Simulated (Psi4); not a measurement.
# HI (hydrogen iodide) at M06-L/def2-TZVP (core potential, sweep point 3)

Aim: the vertical ionisation energy of HI (hydrogen iodide) at M06-L/def2-TZVP (core potential, sweep point 3), from 2 runs. 

The results are computed with Psi4 1.11.

**Experimental background.**

Hydrogen iodide is a heteronuclear diatomic molecule, described here as a gas by values taken from reference works.

The equilibrium H–I distance from microwave spectroscopy is $1.6090$ Å [9]. Other compilations give $1.608$ Å for the vapour [8] and $1.61$ Å, the latter resting mainly on molecular spectroscopy [7].

Infrared spectroscopy of the vapour places the H–I stretch at $2230\ \mathrm{cm^{-1}}$ [8]. The harmonic stretching constant, from a compilation of 1950, is $2309.53\ \mathrm{cm^{-1}}$ [15]. These are different quantities: anharmonicity puts the observed transition about $80\ \mathrm{cm^{-1}}$ below the harmonic constant, and it is the latter that corresponds to a frequency obtained from the curvature of the potential at its minimum.

For dissociation into gaseous hydrogen and iodine atoms at $298$ K, compiled thermochemical data give $71.3\ \mathrm{kcal\,mol^{-1}}$ [1]. A bond enthalpy at the same temperature, compiled from spectroscopic or mass-spectrometric work, is $71.4 \pm 0.2\ \mathrm{kcal\,mol^{-1}}$ [2], and a further tabulated bond energy is $70.5\ \mathrm{kcal\,mol^{-1}}$ [3]. Relative to a static well depth computed without spin–orbit coupling, the dissociation enthalpy at $298$ K is lowered by roughly $7\ \mathrm{kcal\,mol^{-1}}$ through the spin–orbit stabilisation of the free iodine atom and by roughly $3\ \mathrm{kcal\,mol^{-1}}$ through zero-point motion, while thermal terms raise it by roughly $1\ \mathrm{kcal\,mol^{-1}}$.

The enthalpy of formation of the gas from the elements, with solid iodine as the reference state, is positive. Values at $298$ K are $25.94\ \mathrm{kJ\,mol^{-1}}$ [4] and $25.9\ \mathrm{kJ\,mol^{-1}}$ [5]; another compilation gives a standard value of $26.50 \pm 0.1\ \mathrm{kJ\,mol^{-1}}$ [6]. The difference of about $0.6\ \mathrm{kJ\,mol^{-1}}$ exceeds the uncertainty quoted with the last figure, which is the one to prefer; the two lower values are outdated.

The electric dipole moment is small, with listed magnitudes of $0.45$ D [10] and $0.44$ D [12]. A value in SI units, $1.47 \times 10^{-30}\ \mathrm{C\,m}$ [11], also corresponds to $0.44$ D.

The mean polarisability, expressed as a volume, is $5.45$ Å$^3$ in one compilation [11] and $5.40$ Å$^3$ in an older one [13]. Molar refraction gives $5.12$ Å$^3$ [14], an older value that is somewhat low.

In the deuterated molecule DI, the nuclear quadrupole coupling of $^{127}\mathrm{I}$ has an absolute value of $1823$ MHz [16].

Sources

[1] a printed reference work, on bond dissociation energies of gaseous molecules
[2] a printed reference work, on ionic radii and diatomic bond strengths tables
[3] a printed reference work, on bond properties of heteronuclear diatomic molecules
[4] a printed reference work, on standard thermodynamic data of elements and compounds
[5] a printed reference work, on standard enthalpies of formation of common compounds
[6] a printed reference work, on standard thermodynamic data of inorganic substances
[7] a printed reference work, on bond energies and bond lengths of simple molecules
[8] a printed reference work, on XH stretching frequencies of simple hydrides
[9] a printed reference work, on bond lengths and angles of gas-phase inorganic molecules
[10] a printed reference work, on molecular shape, bond polarity and dipole moments
[11] a printed reference work, on molecular dipole moments, polarizabilities and electron affinities
[12] a printed reference work, on bond lengths and dipole moments of small molecules
[13] a printed reference work, on heats of formation and intermolecular forces of molecules
[14] a printed reference work, on dipole moments and polarizabilities of small molecules
[15] a printed reference work, on vibrational spectra and constants of diatomic molecules
[16] a printed reference work, on nuclear quadrupole coupling in diatomic halides

The runs below aren't set against these values.

## (1) The molecule

HI: 2 atoms, total charge 0, spin state singlet. SMILES: `I`. Geometry: relaxed at PBE0-D4/def2-TZVP.

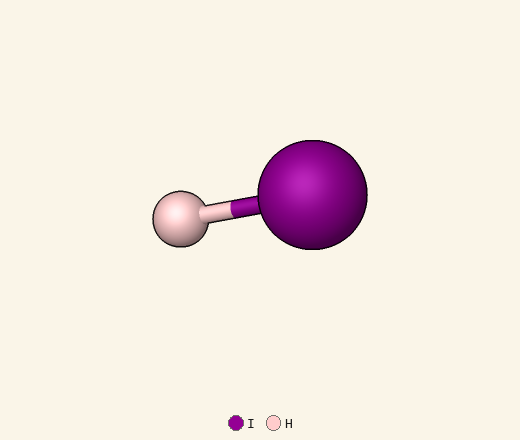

The structure, seen from a chosen angle (iodine purple, hydrogen pink).

## (2) A single-point energy at M06-L/def2-TZVP (core potential, sweep point 3)

Input file input.in:

```
memory 1600 mb

molecule mol {
  0 1
  I     -0.683900     0.245800    -0.346200
  H      0.683900    -0.245800     0.346200
  symmetry c1
}

set basis def2-TZVP
set puream true
set scf_type pk
set dft_radial_points 99
set dft_spherical_points 590

energy('m06-l')
print_variables()
```

On the command line:

```
$ psi4 -i input.in -o input.out -n 1
```

input.out:

```text
[...]
    !!!  WARNING: ECP capability is in beta. Please check occupations closely.  !!!
[...]
  Running in c1 symmetry.
[...]
  Nuclear repulsion =    8.217251164594737
[...]
  Multiplicity = 1
[...]
  Nalpha       = 13
  Nbeta        = 13
[...]
    Number of basis functions: 56
[...]
   @RKS iter   1:  -298.25045611855654   -2.10037e+00   1.41578e-02 DIIS/ADIIS
[...]
   @RKS iter   8:  -298.47677163973344   -1.43783e-08   2.71368e-07 DIIS
[...]
    Orbital Energies [Eh]
    ---------------------
    Doubly Occupied:
       1A     -6.765537     2A     -4.803470     3A     -4.790403
       4A     -4.790403     5A     -1.875882     6A     -1.872334
       7A     -1.872334     8A     -1.861933     9A     -1.861933
      10A     -0.665578    11A     -0.382138    12A     -0.246197
      13A     -0.246197
[...]
  @RKS Final Energy:  -298.47677163973344
   => Energetics <=
    Nuclear Repulsion Energy =              8.2172511645947370
    One-Electron Energy =                -534.6692706589791442
    Two-Electron Energy =                 250.7221385278839705
    DFT Exchange-Correlation Energy =     -22.7468906732330218
    Empirical Dispersion Energy =           0.0000000000000000
    VV10 Nonlocal Energy =                  0.0000000000000000
    Total Energy =                       -298.4767716397334425
[...]
 Multipole Moments:
 ------------------------------------------------------------------------------------
     Multipole            Electronic (a.u.)      Nuclear  (a.u.)        Total (a.u.)
 ------------------------------------------------------------------------------------
 L = 1.  Multiply by 2.5417464519 to convert [e a0] to [Debye]
 Dipole X            :         -0.0000013           -0.0000000           -0.0000013
 Dipole Y            :         -0.0000000           -0.0000000           -0.0000000
 Dipole Z            :         -2.2599580            2.4191337            0.1591757
 Magnitude           :                                                    0.1591757
[...]
```

It took 3.6 s on 1 thread of Intel Xeon 6975P-C (Granite Rapids), shared host; peak memory 0.63 GiB.

## (3) The doublet cation, same level

Input file hi.in:

```
memory 1600 MB

molecule m {
  1 2
  I     -0.683900     0.245800    -0.346200
  H      0.683900    -0.245800     0.346200
  units angstrom
  symmetry c1
}

set globals {
  basis                def2-TZVP
  reference            uks
  puream               true
  scf_type             pk
  dft_radial_points    99
  dft_spherical_points 590
  maxiter              100
}

e_tot, wfn = energy('m06-l', return_wfn=True)
```

On the command line:

```
$ psi4 -i hi.in -o hi.out -n 1
```

hi.out:

```text
[...]
    !!!  WARNING: ECP capability is in beta. Please check occupations closely.  !!!
[...]
  Running in c1 symmetry.
[...]
  Nuclear repulsion =    8.217251164594737
[...]
  Multiplicity = 2
[...]
  Nalpha       = 13
  Nbeta        = 12
[...]
    Number of basis functions: 56
[...]
   @UKS iter   1:  -297.99627721344353   -1.84620e+00   1.09537e-02 ADIIS/DIIS
[...]
   @UKS iter   8:  -298.09833648665932   -3.24189e-09   1.98882e-07 DIIS
[...]
   @S^2 Observed:                7.533789261E-01
[...]
    Orbital Energies [Eh]
    ---------------------
    Alpha Occupied:
       1A     -7.104317     2A     -5.142695     3A     -5.136003
       4A     -5.121765     5A     -2.217814     6A     -2.217567
       7A     -2.206061     8A     -2.199987     9A     -2.197666
      10A     -0.991385    11A     -0.672486    12A     -0.584129
      13A     -0.539896
    Alpha Virtual:
      14A     -0.307420    15A     -0.102996    16A     -0.085909
      17A     -0.082364    18A     -0.080737    19A     -0.068619
      20A     -0.031782    21A     -0.028376    22A     -0.011200
      23A      0.132436    24A      0.202617    25A      0.457056
[...]
  @UKS Final Energy:  -298.09833648665932
   => Energetics <=
    Nuclear Repulsion Energy =              8.2172511645947370
    One-Electron Energy =                -526.1641886995118966
    Two-Electron Energy =                 242.3380668964754250
    DFT Exchange-Correlation Energy =     -22.4894658482175629
    Empirical Dispersion Energy =           0.0000000000000000
    VV10 Nonlocal Energy =                  0.0000000000000000
    Total Energy =                       -298.0983364866593206
[...]
 Multipole Moments:
 ------------------------------------------------------------------------------------
     Multipole            Electronic (a.u.)      Nuclear  (a.u.)        Total (a.u.)
 ------------------------------------------------------------------------------------
 L = 1.  Multiply by 2.5417464519 to convert [e a0] to [Debye]
 Dipole X            :         -0.0000005           -0.0000000           -0.0000005
 Dipole Y            :         -0.0000000           -0.0000000           -0.0000000
 Dipole Z            :         -2.0538966            2.4191337            0.3652372
 Magnitude           :                                                    0.3652372
[...]
```

Wall time 4.8 s (1 thread of Intel Xeon 6975P-C (Granite Rapids), shared host); peak memory 0.63 GiB.

## (4) Outcome

At M06-L/def2-TZVP (core potential, sweep point 3):

```
                                          quantity          value
                          singlet HI: total energy  -298.47677 Eh
                         singlet HI: dipole moment         0.40 D
                           singlet HI: HOMO energy       -6.70 eV
                           singlet HI: LUMO energy       -1.12 eV
                         singlet HI: HOMO–LUMO gap        5.57 eV
                      doublet cation: total energy  -298.09834 Eh
doublet cation: HOMO energy (highest over α and β)      -14.37 eV
 doublet cation: LUMO energy (lowest over α and β)      -14.00 eV
                              doublet cation: ⟨S²⟩          0.753
vertical ionisation energy (to the doublet cation)      10.298 eV
```

In words: Removing an electron at fixed nuclei costs 10.30 eV (237 kcal/mol). −ε(HOMO) before ionisation, 6.70 eV, is 3.60 eV below this ionisation energy.
